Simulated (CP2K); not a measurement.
# BrCl (bromine chloride) at GFN2-xTB

What is the vertical electron affinity of BrCl (bromine chloride) at GFN2-xTB? 

The calculation is run with CP2K 2026.2.

12 further runs of the same task are left out: 6 that didn't finish, 6 set aside as unsound or not needed.

**Experimental background.**

The values below refer to the gaseous diatomic molecule and come from reference works.

Microwave spectroscopy gives an equilibrium bond length r_e of 2.136091 ± 0.000021 Å [4]. Other compiled bond lengths are 2.138 Å [6] and 2.14 Å, the latter resting mainly on molecular spectroscopy [5]. Because r_e refers to the minimum of the potential curve, it can be compared directly with a calculated minimum, without a vibrational correction.

The energy for dissociation into gaseous Br and Cl atoms is listed as 51.5 kcal/mol at 298 K [1]. Compiled bond energies are 51.5 kcal/mol [2] and 52.1 kcal/mol [3]. The formation enthalpy at 298 K, combined with the well-known enthalpies of the atoms, leads to slightly more than 52 kcal/mol, which favours the higher figure at that temperature. A static calculation without spin–orbit coupling should give a larger well depth. Fine structure of the separated atoms, chiefly bromine, lowers the measured energy by about 4 kcal/mol, and zero-point motion lowers it by a further 0.6 kcal/mol or so. Thermal enthalpy at 298 K restores about 0.7 kcal/mol.

The standard enthalpy of formation of the gas is 14.6 kJ/mol [7], also given as 3.50 kcal/mol at 298 K [8]. At 0 K it is 5.28 kcal/mol [9]. The two temperatures involve different reference states, since bromine is liquid at 298 K and crystalline at 0 K.

The electric dipole moment has a magnitude of 0.52 D [10].

The nuclear quadrupole coupling constant eQq/h of ³⁵Cl, from hyperfine structure in the microwave rotational spectrum, is −103.6 MHz [12]; a 1955 compilation gives the same magnitude [11]. This is an early value, and later microwave work puts the magnitude roughly 1 % lower. For ⁷⁹Br the magnitude is 876.8 MHz [11].

Sources

[1] a printed reference work, on bond dissociation energies of gaseous molecules
[2] a printed reference work, on lone pairs, electronegativity and diatomic bond energies
[3] a printed reference work, on bond properties of heteronuclear diatomic molecules
[4] a printed reference work, on nuclear moments and diatomic microwave bond lengths
[5] a printed reference work, on bond energies and bond lengths of simple molecules
[6] a printed reference work, on bond force constants and lengths of diatomic molecules
[7] a printed reference work, on standard thermodynamic properties of inorganic substances
[8] a printed reference work, on thermodynamic properties of gaseous interhalogen compounds
[9] a printed reference work, on thermochemical properties of bromine and cadmium compounds
[10] a printed reference work, on molecular shape, bond polarity and dipole moments
[11] a printed reference work, on nuclear quadrupole coupling in diatomic halides
[12] a printed reference work, on nuclear quadrupole coupling constants and chemical bonding

The runs below aren't set against these values.

## Step 1: The system as given

BrCl has 2 atoms, charge 0, and is taken as a singlet. SMILES: `ClBr`. Geometry: the measured bond length.

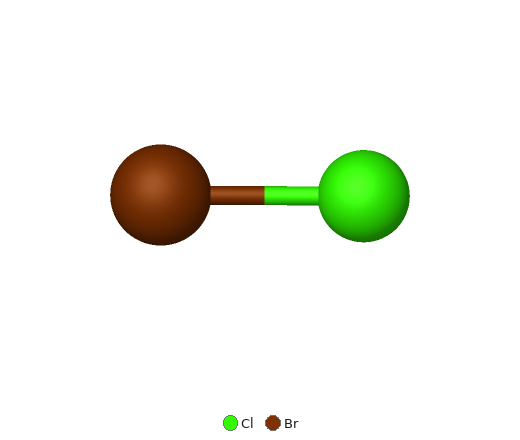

The structure, seen from a chosen angle (chlorine green, bromine brown).

## Step 2: The energy at GFN2-xTB

molecule.inp

```
&GLOBAL
    PROJECT molecule
    RUN_TYPE ENERGY
    PRINT_LEVEL MEDIUM
&END GLOBAL
&FORCE_EVAL
    METHOD QS
    &DFT
        &QS
            METHOD XTB
            EPS_DEFAULT 1.0E-10
            &XTB
                GFN_TYPE TBLITE
                &TBLITE
                    METHOD GFN2
                &END TBLITE
                CHECK_ATOMIC_CHARGES F
            &END XTB
        &END QS
        &POISSON
            PERIODIC NONE
            POISSON_SOLVER ANALYTIC
        &END POISSON
        &SCF
            SCF_GUESS ATOMIC
            EPS_SCF 1.0E-06
            MAX_SCF 150
            ADDED_MOS 2
            &DIAGONALIZATION
                ALGORITHM STANDARD
            &END DIAGONALIZATION
            &MIXING
                METHOD DIRECT_P_MIXING
                ALPHA 0.4
            &END MIXING
            &SMEAR ON
                METHOD FERMI_DIRAC
                ELECTRONIC_TEMPERATURE [K] 300
            &END SMEAR
        &END SCF
        &PRINT
            &MOMENTS
                PERIODIC F
                REFERENCE COM
                MAX_MOMENT 1
            &END MOMENTS
            &MO ON
                ENERGIES T
                OCCUPATION_NUMBERS T
                NDIGITS 6
                &EACH
                    QS_SCF 0
                &END EACH
                ADD_LAST NUMERIC
            &END MO
            &HIRSHFELD OFF
            &END HIRSHFELD
        &END PRINT
    &END DFT
    &SUBSYS
        &CELL
            ABC 16 16 18.1
            PERIODIC NONE
        &END CELL
        &COORD
            SCALED T
            Cl   0.50000000   0.50000000   0.44099268
            Br   0.50000000   0.50000000   0.55900732
        &END COORD
    &END SUBSYS
&END FORCE_EVAL
```

The run is started by

```sh
$ OMP_NUM_THREADS=1 cp2k.psmp -i molecule.inp -o molecule.out
```

The program printed:

```text
CP2K| version string:                                       CP2K version 2026.2
[...]
 GLOBAL| Method name                                                        CP2K
[...]
 GLOBAL| Run type                                                         ENERGY
[...]
                             - Atoms:                                          2
[...]
                             - Spherical basis functions:                     18
[...]
 Number of electrons:                                                         14
[...]
  *** SCF run converged in    12 steps ***
[...]
  Fermi energy:                                                -0.35942205320698
[...]
 TB_DIPOLE| Moment [Debye]          0.00000000       0.00000000       0.18059241
 TB_DIPOLE| Derivative [a.u.]       0.00000000       0.00000000       0.00000000
[...]
 ENERGY| Total FORCE_EVAL ( QS ) energy [hartree]             -8.627966080595289
[...]
```

Wall time 0.2 s (1 thread of Arm Neoverse V2, shared host).

## Step 3: The doublet anion at the same level

job.inp

```
&GLOBAL
    PROJECT_NAME job
    RUN_TYPE ENERGY
    PRINT_LEVEL MEDIUM
&END
&FORCE_EVAL
    METHOD QS
    &DFT
        CHARGE -1
        MULTIPLICITY 2
        UNRESTRICTED_KOHN_SHAM T
        &QS
            METHOD XTB
            EPS_DEFAULT 1.0E-10
            &XTB
                GFN_TYPE TBLITE
                &TBLITE
                    METHOD GFN2
                &END
                CHECK_ATOMIC_CHARGES F
            &END
        &END
        &POISSON
            PERIODIC NONE
            POISSON_SOLVER ANALYTIC
        &END
        &SCF
            SCF_GUESS ATOMIC
            EPS_SCF 1.0E-06
            MAX_SCF 150
            ADDED_MOS 2
            &DIAGONALIZATION
                ALGORITHM STANDARD
            &END
            &MIXING
                METHOD DIRECT_P_MIXING
                ALPHA 0.4
            &END
            &SMEAR ON
                METHOD FERMI_DIRAC
                ELECTRONIC_TEMPERATURE [K] 300
                FIXED_MAGNETIC_MOMENT 1.0
            &END
        &END
        &PRINT
            &MOMENTS
                PERIODIC F
                REFERENCE COM
                MAX_MOMENT 1
            &END
            &MO ON
                ENERGIES T
                OCCUPATION_NUMBERS T
                NDIGITS 6
                &EACH
                    QS_SCF 0
                &END
                ADD_LAST NUMERIC
            &END
            &HIRSHFELD OFF
            &END
        &END
    &END
    &SUBSYS
        &CELL
            ABC 16 16 18.1
            PERIODIC NONE
        &END
        &COORD
            SCALED T
            Cl   0.50000000   0.50000000   0.44099268
            Br   0.50000000   0.50000000   0.55900732
        &END
    &END
&END
```

The run is started by

```sh
$ OMP_NUM_THREADS=1 cp2k.psmp -i job.inp > job.out 2>&1
```

The program printed:

```text
CP2K| version string:                                       CP2K version 2026.2
[...]
 GLOBAL| Method name                                                        CP2K
[...]
 GLOBAL| Run type                                                         ENERGY
[...]
                             - Atoms:                                          2
[...]
                             - Spherical basis functions:                     18
[...]
 Number of electrons:                                                          8
[...]
  *** SCF run converged in    11 steps ***
[...]
  Fermi energy:                                                 0.06029914148920
[...]
 TB_DIPOLE| Moment [Debye]          0.00000000       0.00000000       2.15284496
 TB_DIPOLE| Derivative [a.u.]       0.00000000       0.00000000       0.00000000
[...]
 ENERGY| Total FORCE_EVAL ( QS ) energy [hartree]             -8.826313490502963
[...]
```

Run time: 0.2 s. Hardware: 1 thread of Arm Neoverse V2, shared host.

## Step 4: Outcome

Level: GFN2-xTB.

```
                                               quantity        value
                             singlet BrCl: total energy  -8.62797 Eh
singlet BrCl: dipole moment (from atomic charges alone)       0.18 D
                              singlet BrCl: HOMO energy    -11.90 eV
                              singlet BrCl: LUMO energy     -8.87 eV
                            singlet BrCl: HOMO–LUMO gap      3.04 eV
                            doublet anion: total energy  -8.82631 Eh
      doublet anion: HOMO energy (highest over α and β)     -2.00 eV
       doublet anion: LUMO energy (lowest over α and β)     -1.60 eV
      vertical electron affinity (to the doublet anion)     5.397 eV
```

**Reading.** At fixed nuclei the extra electron is bound by 5.40 eV (124 kcal/mol). A minimal valence basis can't be trusted even for the sign of an electron affinity. No empirical shift is applied, and without it xTB methods put this difference several eV too high. The dipole (singlet BrCl) comes from point charges on the atoms alone, without atomic dipoles, so it is partial.
